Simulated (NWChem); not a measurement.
**H2Te (hydrogen telluride) at 4 levels**

Wanted: a comparison of 4 runs (B3LYP/def2-TZVPPD, CAM-B3LYP/def2-TZVPPD, M06-2X/def2-TZVPPD, PBE0/def2-TZVPPD) of H2Te (hydrogen telluride). 

The calculation is run with NWChem 7.3.0.

1 further run of the same task is left out (set aside as unsound or not needed).

**What is known from experiment.**

Hydrogen telluride, H₂Te: measured properties of the free molecule

Q: How long is the Te–H bond?
A: Reference works give 1.653 Å for the gas, an r₀ value for the ground state from infrared spectroscopy [1], and 1.658 Å [5]. A third compiled figure, 169 pm [6], is old and too long; the usual length is about 1.66 Å. The two shorter values suit a general check of a computed geometry, but their 0.005 Å difference is not a fine test.

Q: What is the H–Te–H angle?
A: It is close to a right angle. Compiled values for the gas are 90.3° [2] and, for the r₀ structure, 90.2° [4]. An older value of 89.5 ± 1° [3] covers both within its uncertainty.

Q: What are the rotational constants?
A: For the ground vibrational level, a reference work lists A₀ = 6.248, B₀ = 6.097 and C₀ = 3.036 cm⁻¹ [4]. A₀ and B₀ differ by only 0.151 cm⁻¹, so the molecule is close to an oblate symmetric top.

Q: Where does the bending vibration lie?
A: The compiled value for ν₂ in the electronic ground state, X ¹A₁, is 860.79 cm⁻¹, from infrared spectroscopy of the gas [1]. This is an observed, anharmonic frequency; a calculated harmonic one should lie higher, by roughly 2 %.

Q: How much energy removes the first electron?
A: The first ionisation potential is 9.138 eV, a reference-work value taken from the limit of a Rydberg series in the ultraviolet absorption of the gas [1]. The matching calculated quantity is the energy difference between ion and molecule, not an orbital energy.

Sources

[1] a printed reference work, on molecular constants of electronic states of triatomic hydrides
[2] a printed reference work, on bond lengths and angles of gas-phase molecules
[3] a printed reference work, on bond angles and ionic crystal lattice energies
[4] a printed reference work, on rotational constants and geometry of small molecules
[5] a printed reference work, on equilibrium geometries of small hydride molecules
[6] a printed reference work, on bonding and hybridisation in main-group hydrides

This is context; the session makes no direct comparison.

**1. Starting point**

H2Te has 3 atoms, charge 0, and is taken as a singlet. SMILES: `[TeH2]`. The coordinates come from a PBE0-D4/def2-TZVP relaxation.

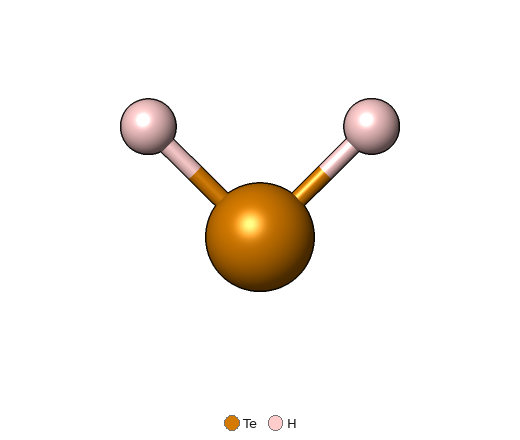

Viewed from a chosen angle; tellurium orange, hydrogen pink.

**2. Energy and forces at B3LYP/def2-TZVPPD (core potential) (run 1)**

Input file run.py:

```python
from ase import Atoms
from ase.calculators.nwchem import NWChem

system = Atoms(['Te', 'H', 'H'], positions=[
    [0.579000, -0.464000, 0.259000],
    [0.251700, 1.159200, 0.266100],
    [-0.841600, -0.760100, -0.538300],
])

calc = NWChem(
    label='h2te',
    theory='dft',
    memory='2200 mb',
    basis='def2-TZVPPD',
    basispar='spherical bse',
    dft={'xc': 'b3lyp', 'mult': '1', 'grid': 'fine', 'convergence': 'energy 1e-08', 'iterations': '100', 'mulliken': None},
    **{'ecp bse': {'Te library': 'def2-TZVPPD'}},
)
system.calc = calc

forces = system.get_forces()
print(f"energy = {system.get_potential_energy():.6f} eV")
print("forces (eV/A):")
for s, f in zip(system.symbols, forces):
    print(f"{s:2s} {f[0]:10.5f} {f[1]:10.5f} {f[2]:10.5f}")
print("dipole (e A):", system.get_dipole_moment().round(4))
```

Launch:

```console
$ export ASE_NWCHEM_COMMAND="nwchem PREFIX.nwi > PREFIX.nwo"
$ python run.py
```

Standard output:

```text
energy = -7328.203805 eV
forces (eV/A):
Te    0.08593   -0.06315    0.03908
H    -0.01383    0.08104    0.00170
H    -0.07209   -0.01789   -0.04078
dipole (e A): [-0.0147  0.0112 -0.0067]
```

The calculator wrote h2te.nwi:

```
title "h2te"

permanent_dir h2te

scratch_dir h2te

start h2te

geometry units angstrom nocenter noautosym noautoz
  Te 5.7899999999999996e-01 -4.6400000000000002e-01 2.5900000000000001e-01
  H  2.5169999999999998e-01 1.1592000000000000e+00 2.6610000000000000e-01
  H  -8.4160000000000001e-01 -7.6010000000000000e-01 -5.3830000000000000e-01
end

memory 2200 mb

basis spherical bse noprint
   * library def2-TZVPPD
end

dft
  xc b3lyp
  mult 1
  grid fine
  convergence energy 1e-08
  iterations 100
  mulliken
end
ecp bse
  Te library def2-TZVPPD
end

task dft gradient
```

h2te.nwo:

```text
Northwest Computational Chemistry Package (NWChem) 7.3.0
             --------------------------------------------------------

           Job information
           ---------------

    nwchem branch   = 7.3.0
    use scalapack   = T
    input           = h2te.nwi
    prefix          = h2te.
    data base       = h2te/h2te.db
    status          = startup
    nproc           =        1

           Memory information
           ------------------

    heap     =     72089598 doubles =      550.0 Mbytes
    stack    =     72089595 doubles =      550.0 Mbytes
    global   =    144179200 doubles =     1100.0 Mbytes (distinct from heap & stack)
    total    =    288358393 doubles =     2200.0 Mbytes
    verify   = yes
    hardfail = no

           Directory information
           ---------------------

  0 permanent = h2te
  0 scratch   = h2te

                                NWChem Input Module
                                -------------------

                                       h2te
                                       ----

[... 77 lines left out ...]
  convergence criterion.
[... 17 lines left out ...]
          Convergence on gradient requested:  5.00D-04
[... 25 lines left out ...]
          Convergence aids based upon iterative change in
[... 28 lines left out ...]
 1-e energy   =    -498.467055
[... 41 lines left out ...]
         Total DFT energy =     -269.306524801564
[... 2 lines left out ...]
    Exchange-Corr. energy =      -21.561500853577
[... 732 lines left out ...]
          Convergence on energy requested:  1.00D-08
[... 23 lines left out ...]
          Spatial weights used:  Erf1
[... 4 lines left out ...]
          total energy or number of iterations.
[... 18 lines left out ...]
                            NWChem DFT Gradient Module
                            --------------------------

                                       h2te

  charge          =   0.00
  wavefunction    = closed shell

                         DFT ENERGY GRADIENTS

    atom               coordinates                        gradient
                 x          y          z           x          y          z
   1 Te      1.094151  -0.876833   0.489439   -0.001671   0.001228  -0.000760
   2 H       0.475644   2.190570   0.502856    0.000269  -0.001576  -0.000033
   3 H      -1.590393  -1.436381  -1.017239    0.001402   0.000348   0.000793

                 ----------------------------------------
                 |  Time  |  1-e(secs)   |  2-e(secs)   |
                 ----------------------------------------
                 |  CPU   |       0.02   |       2.96   |
                 ----------------------------------------
                 |  WALL  |       0.02   |       2.96   |
                 ----------------------------------------

 Task  times  cpu:       14.2s     wall:       14.2s
 Total times  cpu:       14.3s     wall:       14.3s
```

It took 16 s on 1 thread of Intel Xeon Platinum 8488C (Sapphire Rapids), shared host; peak memory 0.13 GiB.

**3. Energy and forces at CAM-B3LYP/def2-TZVPPD (core potential) (run 2)**

Input file m1.xyz:

```xyz
3

Te     0.579000    -0.464000     0.259000
H      0.251700     1.159200     0.266100
H     -0.841600    -0.760100    -0.538300
```

Input file m1.nw:

```
echo
start m1
memory total 2200 mb
charge 0
geometry noautosym nocenter noautoz
  load format xyz m1.xyz
end
basis spherical bse
  * library def2-TZVPPD
end
ecp bse
  Te library def2-TZVPPD
end
dft
  xc xcamb88 1.00 lyp 0.81 vwn_5 0.19 hfexch 1.00
  cam 0.33 cam_alpha 0.19 cam_beta 0.46
  grid fine
  convergence energy 1e-08
  direct
  iterations 100
  mulliken
  print medium
end
task dft gradient
```

Launch:

```console
$ nwchem m1.nw > m1.out
```

Standard output:

```text
[...]
          Wavefunction type:  closed shell.
          No. of atoms     :     3
          No. of electrons :    26
[...]
          Charge           :     0
          Spin multiplicity:     1
[...]
          AO basis - number of functions:    93
[...]
              XC Information
              --------------
                     Hartree-Fock (Exact) Exchange  1.000
                   CAM-Becke88 Exchange Functional  1.000
                      VWN V Correlation Functional  0.190 local
              Lee-Yang-Parr Correlation Functional  0.810
[...]
 d= 0,ls=0.0,diis     1   -269.1901865845 -2.85D+02  6.83D-03  1.43D-01     5.0
[...]
 d= 0,ls=0.0,diis     8   -269.2078390230 -2.14D-09  3.18D-07  3.00D-10    34.9
         Total DFT energy =     -269.207839022987
      One electron energy =     -499.252182056628
           Coulomb energy =      235.939001369620
    Exchange-Corr. energy =      -21.459988145571
 Nuclear repulsion energy =       15.565329809592
[...]
      Total Density - Mulliken Population Analysis
     ---------------------------------------------
    Atom       Charge   Shell Charges
 -----------   ------   -------------------------------------------------------
    1 Te  24    23.87   0.29 -0.86  1.61  0.96  1.15  0.68  0.01 -0.51  6.47  1.23  2.05  0.71  0.01  9.02  0.97  0.07 -0.00  0.00  0.01
    2 H    1     1.06   0.22  0.53  0.26  0.00  0.03  0.03  0.00
    3 H    1     1.06   0.22  0.53  0.26  0.00  0.03  0.03  0.00
[...]
  wavefunction    = closed shell
[...]
                         DFT ENERGY GRADIENTS
    atom               coordinates                        gradient
                 x          y          z           x          y          z
   1 Te      1.094151  -0.876833   0.489439    0.001989  -0.001551   0.000895
   2 H       0.475644   2.190570   0.502856   -0.000572   0.001550  -0.000133
   3 H      -1.590393  -1.436381  -1.017239   -0.001417   0.000000  -0.000762
[...]
```

Run time: 57 s. Hardware: 1 thread of Intel Xeon Platinum 8488C (Sapphire Rapids), shared host; peak memory 0.14 GiB.

Run 3 isn't shown in full; the table further down has it.

**4. Energy and gradient at PBE0/def2-TZVPPD (core potential) (run 4)**

Input file mymol.nw:

```
START mymol
memory 2200 mb

GEOMETRY noautosym nocenter noautoz
 Te       0.579000      -0.464000       0.259000
 H        0.251700       1.159200       0.266100
 H       -0.841600      -0.760100      -0.538300
END

BASIS spherical bse
 * library def2-TZVPPD
END

ECP bse
 Te library def2-TZVPPD
END

DFT
 xc pbe0
 grid fine
 convergence energy 1e-08
 maxiter 100
 mulliken
 print medium
END

TASK dft gradient
```

Launch:

```console
$ nwchem mymol.nw > mymol.out
```

Standard output:

```text
[...]
          Wavefunction type:  closed shell.
          No. of atoms     :     3
          No. of electrons :    26
[...]
          Charge           :     0
          Spin multiplicity:     1
[...]
          AO basis - number of functions:    93
[...]
              XC Information
              --------------
                         PBE0 Method XC Functional
                     Hartree-Fock (Exact) Exchange  0.250
          PerdewBurkeErnzerhof Exchange Functional  0.750
            Perdew 1991 LDA Correlation Functional  1.000 local
           PerdewBurkeErnz. Correlation Functional  1.000 non-local
[...]
 d= 0,ls=0.0,diis     1   -269.2037847332 -2.85D+02  6.50D-03  1.07D-01     1.8
[...]
 d= 0,ls=0.0,diis     8   -269.2193935327 -1.70D-09  1.73D-07  9.94D-11    11.1
         Total DFT energy =     -269.219393532665
      One electron energy =     -499.327621839974
           Coulomb energy =      236.018470354508
    Exchange-Corr. energy =      -21.475571856792
 Nuclear repulsion energy =       15.565329809592
[...]
      Total Density - Mulliken Population Analysis
     ---------------------------------------------
    Atom       Charge   Shell Charges
 -----------   ------   -------------------------------------------------------
    1 Te  24    23.96   0.29 -0.85  1.60  0.97  1.13  0.74  0.01 -0.51  6.47  1.18  2.17  0.67  0.01  9.02  0.96  0.07 -0.00  0.00  0.01
    2 H    1     1.02   0.22  0.54  0.21  0.00  0.03  0.02  0.00
    3 H    1     1.02   0.22  0.54  0.21  0.00  0.03  0.02  0.00
[...]
  wavefunction    = closed shell
                         DFT ENERGY GRADIENTS
    atom               coordinates                        gradient
                 x          y          z           x          y          z
   1 Te      1.094151  -0.876833   0.489439    0.000010  -0.000048  -0.000000
   2 H       0.475644   2.190570   0.502856    0.000029   0.000116   0.000029
   3 H      -1.590393  -1.436381  -1.017239   -0.000039  -0.000068  -0.000029
[...]
```

Wall time 16 s (1 thread of Intel Xeon Platinum 8488C (Sapphire Rapids), shared host); peak memory 0.13 GiB.

**5. All runs side by side**

| run | level | energy (Eh) | dipole moment (D) | HOMO energy (eV) | LUMO energy (eV) | wall time |
| --- | --- | --- | --- | --- | --- | --- |
| 1 | B3LYP/def2-TZVPPD (core potential) | -269.306525 | 0.09 | -6.37 | -1.02 | 16 s |
| 2 | CAM-B3LYP/def2-TZVPPD (core potential) | -269.207839 | 0.15 | -7.83 | 0.20 | 57 s |
| 3 | M06-2X/def2-TZVPPD (core potential) | -269.120529 | 0.16 | -7.70 | -0.01 | 18 s |
| 4 | PBE0/def2-TZVPPD (core potential) | -269.219394 | 0.18 | -6.59 | -0.77 | 16 s |

**6. What came out**

| quantity | value |
| --- | --- |
| run 4: total energy | -269.21939 Eh |
| run 4: dipole moment | 0.18 D |
| run 4: HOMO energy | -6.59 eV |
| run 4: LUMO energy | -0.77 eV |
| run 4: HOMO–LUMO gap | 5.82 eV |
| run 4: largest force on an atom | 0.006 eV/Å |

In words: The dipole moment (its size) runs from 0.09 D (B3LYP/def2-TZVPPD) to 0.18 D (PBE0/def2-TZVPPD). The HOMO–LUMO gap runs from 5.35 eV (B3LYP/def2-TZVPPD) to 8.03 eV (CAM-B3LYP/def2-TZVPPD). Totals of different functionals can't be ranked against each other. All runs together took 1.8 min, the longest 57 s.
